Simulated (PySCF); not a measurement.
# KCl (SMILES [Cl][K]): B2PLYP/STO-3G

Aim: the vertical ionisation energy of KCl at B2PLYP/STO-3G, from 2 runs. Input form: a Python script.

The results are computed with PySCF 2.14.0.

8 further runs of the same task are left out: 1 that didn't finish, 7 set aside as unsound or not needed.

**Experimental background.**

The values below come from reference works and describe the KCl monomer, not the dimer that also occurs in the vapour, nor the solid.

Thermochemistry gives the enthalpy of formation from the elements as −214.7 ± 0.4 kJ/mol at 298 K and −212.9 ± 0.4 kJ/mol at 0 K [2]. An older compilation has −215.9 kJ/mol [1]. For the bond energy, compiled thermochemical data give 101.5 kcal/mol at 298 K, for dissociation into gaseous K and Cl atoms [4]. The same figure appears elsewhere [5], beside an experimental bond energy of 101.7 kcal/mol [6]. To turn the 298 K value into a static well depth, one subtracts roughly 0.6 kcal/mol of thermal enthalpy and adds roughly 0.4 kcal/mol of zero-point energy, and a calculation without spin-orbit coupling gives a depth greater by a further 0.8 kcal/mol or so, because it misses the lowering of the chlorine atom's ground level.

Measurements of molecular geometry give an equilibrium distance of 266.7 pm for K³⁵Cl [7], also quoted as 0.267 nm [8].

Vibrational measurements place the stretch of K³⁵Cl at 279.8 cm⁻¹, labelled a fundamental [7]. The number is probably the harmonic constant instead, and is best compared with a computed harmonic wavenumber.

Measurements of the electric dipole moment give 34.28 × 10⁻³⁰ C m for K³⁵Cl [7]; other entries are 10.27 D [9] and 10.3 D [10]. Converted to the same unit, the three agree to about 0.01 D once rounding is allowed for.

Nuclear quadrupole coupling at ³⁵Cl has a magnitude of only 0.04 MHz [11], an old value given to one figure. It is tiny beside the coupling of covalently bound chlorine, as expected for a nearly spherical chloride ion.

Ionisation and electron-attachment energetics give a first ionisation energy of 8.0 ± 0.4 eV, marked as less certain [2], and an electron affinity of 0.582 ± 0.01 eV [3]. The former is thus much the looser constraint on a calculation.

Sources

[1] a printed reference work, on thermodynamic formation data of inorganic substances
[2] a printed reference work, on gas-phase ionization energies and ion thermochemistry of chlorine compounds
[3] a printed reference work, on electron affinities of molecules and radicals
[4] a printed reference work, on bond dissociation energies of gaseous molecules
[5] a printed reference work, on lone pairs, electronegativity and diatomic bond energies
[6] a printed reference work, on polar covalence and bond energies of gaseous halides
[7] a printed reference work, on ionic bonding in gas-phase alkali halide molecules
[8] a printed reference work, on ionic bonding in diatomic molecules
[9] a printed reference work, on bond lengths and dipole moments of small molecules
[10] a printed reference work, on intermolecular forces, dipole moments and molecular polarizabilities
[11] a printed reference work, on nuclear quadrupole coupling in diatomic halides

This is context; the session makes no direct comparison.

## 1. The molecule

The species is KCl (2 atoms), meant as a singlet with charge 0. As SMILES, `[Cl][K]`. Geometry: relaxed at PBE0-D4/def2-TZVP.

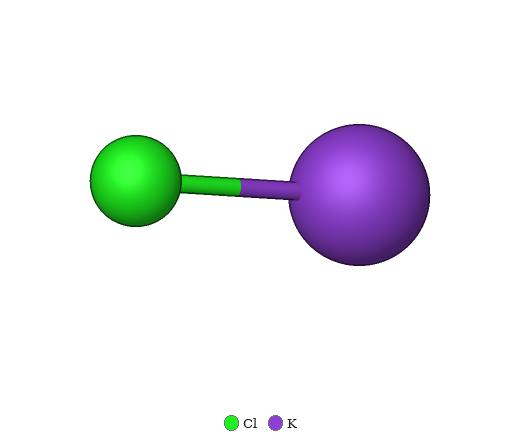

Viewed from a chosen angle; chlorine green, potassium purple.

## 2. The energy at B2PLYP/STO-3G

File job.py:

```python
# [Cl][K]
from pyscf import gto, dft, mp

mol = gto.M(
    atom='''
Cl   1.142550  -0.405560   0.575750
K   -1.142550   0.405560  -0.575750
''',
    spin=0,
    basis='sto-3g',
    max_memory=1860,
    verbose=4,
)

myscf = dft.RKS(mol)
myscf.xc = '0.53*HF + 0.47*B88, 0.73*LYP'
myscf.grids.level = 5
myscf.conv_tol = 1e-10
myscf.kernel()
if not myscf.converged:
    myscf = myscf.newton().run(myscf.mo_coeff, myscf.mo_occ)

pt = mp.MP2(myscf, frozen=10).run()
e_final = myscf.e_tot + 0.27 * pt.e_corr
print('PT2 part  %.8f' % (0.27 * pt.e_corr))
print('E = %.10f Eh' % e_final)
```

Started as:

```console
$ OMP_NUM_THREADS=1 python job.py
```

The program printed:

```text
PySCF version 2.14.0

[INPUT] num. atoms = 2
[INPUT] num. electrons = 36
[INPUT] charge = 0
[INPUT] spin (= nelec alpha-beta = 2S) = 0
[INPUT] symmetry False subgroup None
[INPUT] Mole.unit = angstrom
[INPUT] Symbol           X                Y                Z      unit          X                Y                Z       unit  Magmom
[INPUT]  1 Cl     1.142550000000  -0.405560000000   0.575750000000 AA    2.159106583622  -0.766397327079   1.088009816218 Bohr   0.0
[INPUT]  2 K     -1.142550000000   0.405560000000  -0.575750000000 AA   -2.159106583622   0.766397327079  -1.088009816218 Bohr   0.0

nuclear repulsion = 63.6751665838973
number of shells = 12
number of NR pGTOs = 66
number of NR cGTOs = 22
basis = sto-3g
ecp = {}

[... 51 lines left out ...]
converged SCF energy = -1048.69056149724
[... 1 line left out ...]
******** <class 'pyscf.mp.mp2.RMP2'> ********
nocc = 8, nmo = 12
frozen orbitals 10
E(RMP2) = -1048.71554068444  E_corr = -0.0249791871981573
E(SCS-RMP2) = -1048.71562855517  E_corr = -0.0250670579277416
E_corr(same-spin) = -0.00566303851159279
E_corr(oppo-spin) = -0.0193161486865645
PT2 part  -0.00674438
E = -1048.6973058778 Eh
```

Run time: 1.9 s. Hardware: 1 thread of Arm Neoverse V1, shared host; peak memory 0.18 GiB.

## 3. The doublet cation at the same level

File input.py:

```python
from pyscf import gto, dft, mp

mol = gto.M(
    atom='''
Cl     2.159107    -0.766397     1.088010
K     -2.159107     0.766397    -1.088010
''',
    verbose=3,
    charge=1,
    spin=1,
    unit='bohr',
    max_memory=1860,
    basis='sto-3g',
)

mf = dft.UKS(mol)
mf.xc = '0.53*HF + 0.47*B88, 0.73*LYP'
mf.conv_tol = 1e-10
mf.grids.level = 5
mf.kernel()
if not mf.converged:
    mf = mf.newton().run(mf.mo_coeff, mf.mo_occ)

pt = mp.MP2(mf, frozen=10).run()
energy = mf.e_tot + 0.27 * pt.e_corr
print('PT2 part  %.8f' % (0.27 * pt.e_corr))
print('Final energy', energy)
```

Started as:

```console
$ OMP_NUM_THREADS=1 python input.py
```

The program printed:

```text
WARN: HOMO -0.472731918960745 >= LUMO -0.472731918960744

converged SCF energy = -1048.47528002342  <S^2> = 0.75028386  2S+1 = 2.0002838
E(UMP2) = -1048.49045421007  E_corr = -0.0151741866412472
E(SCS-UMP2) = -1048.49027541526  E_corr = -0.014995391831326
PT2 part  -0.00409703
Final energy -1048.4793770538176
```

Run time: 2.4 s. Hardware: 1 thread of Arm Neoverse V1, shared host; peak memory 0.19 GiB.

## 4. Summary of results

At B2PLYP/STO-3G, 10 core orbitals frozen:

| quantity | value |
| --- | --- |
| singlet KCl: total energy | -1048.69731 Eh |
| singlet KCl: dipole moment (SCF part) | 9.24 D |
| singlet KCl: HOMO energy (SCF part's orbitals) | -4.01 eV |
| singlet KCl: LUMO energy (SCF part's orbitals) | 1.91 eV |
| singlet KCl: HOMO–LUMO gap (SCF part's orbitals) | 5.92 eV |
| doublet cation: total energy | -1048.47938 Eh |
| doublet cation: HOMO energy (SCF part's orbitals) (highest over α and β) | -14.84 eV |
| doublet cation: LUMO energy (SCF part's orbitals) (lowest over α and β) | -8.11 eV |
| doublet cation: ⟨S²⟩ | 0.750 |
| vertical ionisation energy (to the doublet cation) | 5.930 eV |

**Reading.** The vertical ionisation energy comes to 5.93 eV (137 kcal/mol). −ε(HOMO) before ionisation, 4.01 eV, is 1.92 eV below this ionisation energy. In a minimal basis such a difference can be off by several eV, whatever the method.
